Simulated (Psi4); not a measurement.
# GeCl2 (SMILES [Cl][Ge][Cl]): HSE06/aug-cc-pVDZ

What is the vertical electron affinity of GeCl2 at HSE06/aug-cc-pVDZ? 

The results are computed with Psi4 1.11.

1 further run of the same task is left out (set aside as unsound or not needed).

**What is known from experiment.**

The values below come from reference works and concern the single bent molecule, in the gas except where a matrix is named.

Gas electron diffraction gives a Ge–Cl bond length of 2.183 Å and a Cl–Ge–Cl angle of 100.3° [2]. Both are thermal averages. Vibrational averaging makes the diffraction distance longer than the equilibrium distance r_e, by roughly 0.01 Å here, so it does not allow a direct test of r_e at the level of thousandths of an ångström.

For the ¹A₁ ground state in the gas, the symmetric stretch ν₁ is 391 cm⁻¹ and the bend ν₂ is 159 cm⁻¹ [3]. Raman spectra of the molecule isolated in solid N₂ at 5 K give ν₁ = 390 cm⁻¹ and ν₃ = 362 cm⁻¹ [4]. The ν₃ value thus belongs to a molecule perturbed by its host and is a looser guide to the free one.

The origin T₀₀ of the transition from ¹A₁ to the triplet ³B₁ lies at 22315.0 cm⁻¹ [3]. It connects vibrational ground levels, so its counterpart is an adiabatic singlet–triplet separation with zero-point energies included, not a vertical excitation.

The enthalpy of formation of the gas from the elements at 298 K is −171 ± 5 kJ/mol [1], which allows a check on energies only to within that margin.

Sources

[1] a printed reference work, on enthalpies of formation of free radicals
[2] a printed reference work, on gas-phase molecular structures, bond lengths and angles
[3] a printed reference work, on spectroscopy of triatomic heavy carbene analogs
[4] a printed reference work, on Raman vibrational frequencies of matrix-isolated small molecules

This is context; the session makes no direct comparison.

## Step 1: The structure to begin with

GeCl2 has 3 atoms, charge 0, and is taken as a singlet. SMILES: `[Cl][Ge][Cl]`. The shape comes from GFN2-xTB, which is rough for such elements, and wasn't checked as a minimum.

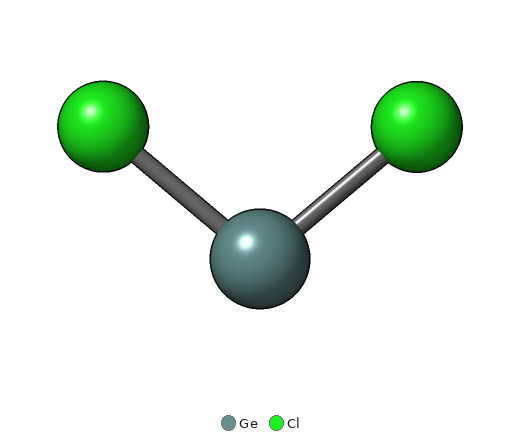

Viewed from a chosen angle; germanium teal, chlorine green.

## Step 2: Energy and gradient at HSE06/aug-cc-pVDZ

The input, input.json:

```json
{
  "schema_name": "qcschema_input",
  "schema_version": 1,
  "molecule": {
    "schema_name": "qcschema_molecule",
    "schema_version": 2,
    "symbols": ["Ge", "Cl", "Cl"],
    "geometry": [0.00924076, -0.01343595, -1.75967517, 3.1139663, -0.03556465, 0.89710968, -3.12320706, 0.0490006, 0.86256549],
    "molecular_charge": 0,
    "molecular_multiplicity": 1,
    "fix_symmetry": "c1"
  },
  "driver": "gradient",
  "model": {
    "method": "hse06",
    "basis": "aug-cc-pVDZ"
  },
  "keywords": {
    "reference": "rks",
    "puream": true,
    "e_convergence": 1e-09,
    "d_convergence": 1e-08,
    "scf_type": "pk",
    "dft_radial_points": 99,
    "dft_spherical_points": 590,
    "scf_properties": ["MULLIKEN_CHARGES", "QUADRUPOLE", "MAYER_INDICES"]
  }
}
```

Run with:

```bash
$ psi4 --qcschema input.json -n 1 --memory 1600MB
```

stdout:

```text
[...]
  Running in c1 symmetry.
[...]
  Nuclear repulsion =  312.606018086892789
[...]
  Multiplicity = 1
[...]
  Nalpha       = 33
  Nbeta        = 33
[...]
    Number of basis functions: 90
[...]
   @RKS iter   1: -2996.36953580721956   -3.13001e+00   1.21351e-02 ADIIS/DIIS
[...]
   @RKS iter  11: -2996.94279693891940   -1.13687e-11   7.96852e-09 DIIS
[...]
  @RKS Final Energy: -2996.94279693891940
   => Energetics <=
    Nuclear Repulsion Energy =            312.6060180868927887
    One-Electron Energy =               -4787.8004019938534839
    Two-Electron Energy =                1581.1534177558739884
    DFT Exchange-Correlation Energy =    -102.9018307878324379
    Empirical Dispersion Energy =           0.0000000000000000
    VV10 Nonlocal Energy =                  0.0000000000000000
    Total Energy =                      -2996.9427969389189457
[...]
 Multipole Moments:
 ------------------------------------------------------------------------------------
     Multipole            Electronic (a.u.)      Nuclear  (a.u.)        Total (a.u.)
 ------------------------------------------------------------------------------------
 L = 1.  Multiply by 2.5417464519 to convert [e a0] to [Debye]
 Dipole X            :         -0.0302449            0.0270492           -0.0031957
 Dipole Y            :         -5.7934392            5.0515769           -0.7418623
 Dipole Z            :          0.0000000            0.0000000            0.0000000
 Magnitude           :                                                    0.7418692
 L = 2.  Multiply by 1.3450342976 to convert [e a0^2] to [Debye ang]
 Quadrupole XX       :       -364.8082266          330.7339075          -34.0743191
 Quadrupole XY       :          1.2292857           -1.2145316            0.0147541
[...]
  Mulliken Charges: (a.u.)
   Center  Symbol    Alpha    Beta     Spin     Total
       1    GE    15.63526 15.63526  0.00000  0.72947
       2    CL     8.68243  8.68243  0.00000 -0.36486
       3    CL     8.68231  8.68231  0.00000 -0.36461
   Total alpha = 33.00000, Total beta = 33.00000, Total charge =  0.00000
  Mayer Bond Indices:
[...]
  -Total Gradient:
     Atom            X                  Y                   Z
    ------   -----------------  -----------------  -----------------
       1        0.000176216152     0.016930224347     0.000000000000
       2        0.011013212133    -0.008446979283     0.000000000000
       3       -0.011189006528    -0.008396461106    -0.000000000000
[...]
```

The result, in JSON:

```text
{
 "driver": "gradient",
 "model": {
  "method": "hse06",
  "basis": "aug-cc-pVDZ"
 },
 "success": true,
 "return_result": [0.0001762161518289834, 0.01693022434726202, 4.094298812720715e-13, 0.011013212133116332, -0.008446979283281614, 5.181392026891706e-14, -0.011189006527607487, -0.008396461106453063, -1.0357717036130195e-13],
 "properties": {
  "calcinfo_nbasis": 90,
  "calcinfo_nmo": 90,
  "calcinfo_nalpha": 33,
  "calcinfo_nbeta": 33,
  "calcinfo_natom": 3,
  "nuclear_repulsion_energy": 312.6060180868928,
  "return_energy": -2996.9427969389194,
  "return_gradient": [0.0001762161518289834, 0.01693022434726202, 4.094298812720715e-13, 0.011013212133116332, -0.008446979283281614, 5.181392026891706e-14, -0.011189006527607487, -0.008396461106453063, -1.0357717036130195e-13],
  "scf_one_electron_energy": -4787.8004019938535,
  "scf_two_electron_energy": 1581.153417755874,
  "scf_xc_energy": -102.90183078783244,
  "scf_dipole_moment": [-0.003195715782380759, -0.7418623298368292, 8.77237497985348e-15],
  "scf_total_energy": -2996.9427969389194,
  "scf_total_gradient": [0.0001762161518289834, 0.01693022434726202, 4.094298812720715e-13, 0.011013212133116332, -0.008446979283281614, 5.181392026891706e-14, -0.011189006527607487, -0.008396461106453063, -1.0357717036130195e-13],
  "scf_iterations": 11
 }
}
```

Run time: 2.5 min. Hardware: 1 thread of Intel Xeon 6975P-C (Granite Rapids), shared host; peak memory 0.98 GiB.

## Step 3: The doublet anion: the energy at UHSE06/aug-cc-pVDZ

The input, input.json:

```json
{
 "schema_name": "qcschema_input",
 "schema_version": 1,
 "molecule": {
  "schema_name": "qcschema_molecule",
  "schema_version": 2,
  "symbols": ["Ge", "Cl", "Cl"],
  "geometry": [0.00924076, -0.01343595, -1.75967517, 3.1139663, -0.03556465, 0.89710968, -3.12320706, 0.0490006, 0.86256549],
  "molecular_charge": -1,
  "molecular_multiplicity": 2,
  "fix_symmetry": "c1",
  "fix_com": true,
  "fix_orientation": true
 },
 "driver": "energy",
 "model": {
  "method": "hse06",
  "basis": "aug-cc-pVDZ"
 },
 "keywords": {
  "reference": "uks",
  "puream": true,
  "e_convergence": 1e-09,
  "d_convergence": 1e-08,
  "scf_type": "pk",
  "dft_radial_points": 99,
  "dft_spherical_points": 590,
  "maxiter": 200
 }
}
```

Run with:

```bash
$ psi4 --qcschema input.json -n 1 --memory 1600MB
```

stdout:

```text
[...]
  Running in c1 symmetry.
[...]
  Nuclear repulsion =  312.606018086892789
[...]
  Multiplicity = 2
[...]
  Nalpha       = 34
  Nbeta        = 33
[...]
    Number of basis functions: 90
[...]
   @UKS iter   1: -2996.19301069616813   -2.95349e+00   1.31254e-02 ADIIS/DIIS
[...]
   @UKS iter  12: -2996.98747002620394   -5.59339e-11   9.33552e-09 DIIS
[...]
   @S^2 Observed:                7.544586208E-01
[...]
    Orbital Energies [Eh]
    ---------------------
    Alpha Occupied:
       1A   -398.946445     2A   -101.507257     3A   -101.507218
       4A    -49.754965     5A    -44.229602     6A    -44.229502
       7A    -44.229058     8A     -9.318083     9A     -9.318038
      10A     -7.047259    11A     -7.047213    12A     -7.043445
      13A     -7.043400    14A     -7.042830    15A     -7.042786
      16A     -6.104632    17A     -4.256954    18A     -4.254088
      19A     -4.253400    20A     -1.048001    21A     -1.045733
      22A     -1.043319    23A     -1.041440    24A     -1.040863
      25A     -0.647498    26A     -0.622878    27A     -0.317907
      28A     -0.197370    29A     -0.166790    30A     -0.164820
      31A     -0.139757    32A     -0.124248    33A     -0.078788
      34A      0.038210
[...]
  @UKS Final Energy: -2996.98747002620394
   => Energetics <=
    Nuclear Repulsion Energy =            312.6060180868927887
    One-Electron Energy =               -4802.6766368235184927
    Two-Electron Energy =                1596.1900292547347817
    DFT Exchange-Correlation Energy =    -103.1068805443123040
    Empirical Dispersion Energy =           0.0000000000000000
    VV10 Nonlocal Energy =                  0.0000000000000000
    Total Energy =                      -2996.9874700262034821
[...]
 Multipole Moments:
 ------------------------------------------------------------------------------------
     Multipole            Electronic (a.u.)      Nuclear  (a.u.)        Total (a.u.)
 ------------------------------------------------------------------------------------
 L = 1.  Multiply by 2.5417464519 to convert [e a0] to [Debye]
 Dipole X            :         -0.1413041            0.1386114           -0.0026927
 Dipole Y            :          0.2042721           -0.2015393            0.0027329
 Dipole Z            :         26.7515822          -26.3951276            0.3564546
 Magnitude           :                                                    0.3564753
[...]
```

The result, in JSON:

```text
{
 "driver": "energy",
 "model": {
  "method": "hse06",
  "basis": "aug-cc-pVDZ"
 },
 "success": true,
 "return_result": -2996.987470026204,
 "properties": {
  "calcinfo_nbasis": 90,
  "calcinfo_nmo": 90,
  "calcinfo_nalpha": 34,
  "calcinfo_nbeta": 33,
  "calcinfo_natom": 3,
  "nuclear_repulsion_energy": 312.6060180868928,
  "return_energy": -2996.987470026204,
  "scf_one_electron_energy": -4802.6766368235185,
  "scf_two_electron_energy": 1596.1900292547348,
  "scf_xc_energy": -103.1068805443123,
  "scf_dipole_moment": [-0.0026926853953663787, 0.0027328623808575148, 0.35645464961823237],
  "scf_total_energy": -2996.987470026204,
  "scf_iterations": 12
 }
}
```

Run time: 42 s. Hardware: 1 thread of Intel Xeon 6975P-C (Granite Rapids), shared host; peak memory 0.98 GiB.

## Step 4: Summary of results

Level: HSE06/aug-cc-pVDZ.

| quantity | value |
| --- | --- |
| singlet GeCl2: total energy | -2996.94280 Eh |
| singlet GeCl2: dipole moment | 1.89 D |
| singlet GeCl2: HOMO energy | -7.77 eV |
| singlet GeCl2: LUMO energy | -3.50 eV |
| singlet GeCl2: HOMO–LUMO gap | 4.27 eV |
| singlet GeCl2: largest force on an atom | 0.871 eV/Å |
| doublet anion: total energy | -2996.98747 Eh |
| doublet anion: HOMO energy (highest over α and β) | 1.04 eV |
| doublet anion: LUMO energy (lowest over α and β) | 2.94 eV |
| doublet anion: ⟨S²⟩ | 0.754 |
| vertical electron affinity (to the doublet anion) | 1.216 eV |

What this shows: At fixed nuclei the extra electron is bound by 1.22 eV (117 kJ/mol). The largest force (singlet GeCl2) is 0.87 eV/Å: the shape isn't a stationary point for this species at this level. Mulliken charges (singlet GeCl2) run from -0.36 on Cl2 to +0.73 on Ge1; in a basis this large or diffuse they mean little. The HOMO (doublet anion) lies at positive energy, 1.04 eV; only total energies tell whether the electron is bound.
